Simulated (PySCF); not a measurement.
# r2SCAN/STO-3G run of RbCl (SMILES [Cl][Rb])

What is the vertical ionisation energy of RbCl at r2SCAN/STO-3G? Input form: a Python script.

The calculation is run with PySCF 2.14.0.

9 further runs of the same task are left out: 9 set aside as unsound or not needed.

**What is known from experiment.**

These values come from reference works and describe the diatomic molecule in the gas phase. Microwave spectroscopy gives an equilibrium bond length $r_e = 2.7869\ \mathrm{\AA}$ [6]; a second compilation has the rounded figure $2.79\ \mathrm{\AA}$ [5]. The dipole moment is $10.48\ \mathrm{D}$ [5], against roughly $13\ \mathrm{D}$ for two unit point charges at this distance, the difference reflecting the mutual polarization of the ions. The electron affinity of the molecule is $0.544 \pm 0.01\ \mathrm{eV}$ [1].

For the $^{35}\mathrm{Cl}$ nucleus the quadrupole coupling is $0.774\ \mathrm{MHz}$ in magnitude [7], also compiled as $eqQ = 0.77\ \mathrm{MHz}$ [8]. This is tiny beside the coupling in a free chlorine atom, as befits a nearly closed-shell chloride ion.

The dissociation energy $D_e$ to the separated ions $\mathrm{Rb^+}$ and $\mathrm{Cl^-}$ is $4.917\ \mathrm{eV}$ [2]. Atomization to neutral Rb and Cl takes $100.5\ \mathrm{kcal/mol}$ [3], or about $4.4\ \mathrm{eV}$. The ionic limit lies higher by the ionization energy of Rb less the electron affinity of Cl, roughly $0.6\ \mathrm{eV}$, so the two energies are consistent. Both $r_e$ and $D_e$ refer to the minimum of the potential curve and can be compared with a static calculation without vibrational correction.

More doubtful is a bond dissociation energy of $444\ \mathrm{kJ/mol}$ [4], an older compiled value that lies above the usual figure of about $428\ \mathrm{kJ/mol}$.

Sources

[1] a printed reference work, on electron affinities of molecules and radicals
[2] a printed reference work, on ionic bond model for alkali halide molecules
[3] a printed reference work, on bond energies and atomization of binary compounds
[4] a printed reference work, on melting points, boiling points and bond dissociation energies
[5] a printed reference work, on dipole moments and bond data of small molecules
[6] a printed reference work, on gas-phase molecular structures of inorganic molecules
[7] a printed reference work, on nuclear quadrupole coupling in diatomic halides
[8] a printed reference work, on nuclear quadrupole coupling constants in molecules

This is context; the session makes no direct comparison.

## 1. The structure to begin with

RbCl has 2 atoms, charge 0, and is taken as a singlet. As SMILES, `[Cl][Rb]`. The shape comes from GFN2-xTB, which is rough for such elements, and wasn't checked as a minimum.

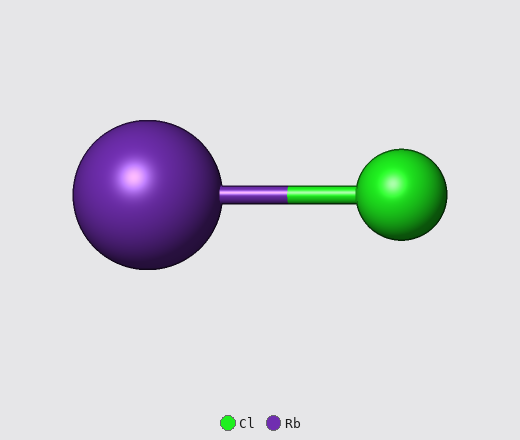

Viewed from a chosen angle; chlorine green, rubidium purple.

## 2. A single-point energy at r2SCAN/STO-3G

calc.py reads:

```python
from pyscf import gto, dft

mol = gto.Mole()
mol.atom = '''
Cl     0.000000     0.000000     0.000000
Rb     0.000000     0.000000     2.714820
'''
mol.basis = 'sto-3g'
mol.verbose = 3
mol.max_memory = 1860
mol.build()

calc0 = dft.RKS(mol)
calc0.xc = 'r2scan'
calc0.conv_tol = 1e-10
calc0.grids.level = 5
calc0.kernel()
if not calc0.converged:
    calc0 = calc0.newton().run(calc0.mo_coeff, calc0.mo_occ)

etot = calc0.e_tot
print(f'total energy: {etot:.8f} hartree')
```

Run with:

```sh
OMP_NUM_THREADS=1 python calc.py
```

What it wrote:

```text
converged SCF energy = -3364.42222608901
total energy: -3364.42222609 hartree
```

Wall time 3 s (1 thread of Arm Neoverse V1, shared host); peak memory 0.22 GiB.

## 3. The doublet cation, same level

run.py reads:

```python
from pyscf import gto, dft

system = gto.M(
    atom='''
Cl     0.000000     0.000000     0.000000
Rb     0.000000     0.000000     5.130266
''',
    spin=1,
    max_memory=1860,
    basis='sto-3g',
    unit='bohr',
    charge=1,
    verbose=3,
)

mf = dft.UKS(system)
mf.xc = 'r2scan'
mf.grids.level = 5
mf.conv_tol = 1e-10
mf.kernel()
if not mf.converged:
    mf = mf.newton().run(mf.mo_coeff, mf.mo_occ)

energy = mf.e_tot
print('E = %.10f Eh' % energy)
```

Run with:

```sh
OMP_NUM_THREADS=1 python run.py
```

What it wrote:

```text
WARN: HOMO -0.499598877332321 >= LUMO -0.499598877332323

converged SCF energy = -3364.20941466256  <S^2> = 0.75016745  2S+1 = 2.0001674
E = -3364.2094146626 Eh
```

Run time: 4.5 s. Hardware: 1 thread of Arm Neoverse V1, shared host; peak memory 0.23 GiB.

## 4. What came out

At r2SCAN/STO-3G:

| quantity | value |
| --- | --- |
| singlet RbCl: total energy | -3364.42223 Eh |
| singlet RbCl: dipole moment | 10.23 D |
| singlet RbCl: HOMO energy | -0.44 eV |
| singlet RbCl: LUMO energy | 3.47 eV |
| singlet RbCl: HOMO–LUMO gap | 3.91 eV |
| doublet cation: total energy | -3364.20941 Eh |
| doublet cation: HOMO energy (highest over α and β) | -11.93 eV |
| doublet cation: LUMO energy (lowest over α and β) | -11.04 eV |
| doublet cation: ⟨S²⟩ | 0.750 |
| vertical ionisation energy (to the doublet cation) | 5.791 eV |

What this shows: The vertical ionisation energy comes to 5.79 eV (559 kJ/mol). −ε(HOMO) before ionisation, 0.44 eV, is 5.35 eV below this ionisation energy. In a minimal basis such a difference can be off by several eV, whatever the method. Relativity is left out (singlet RbCl) although the molecule holds a heavy atom. Relativity is left out (doublet cation) although the molecule holds a heavy atom.
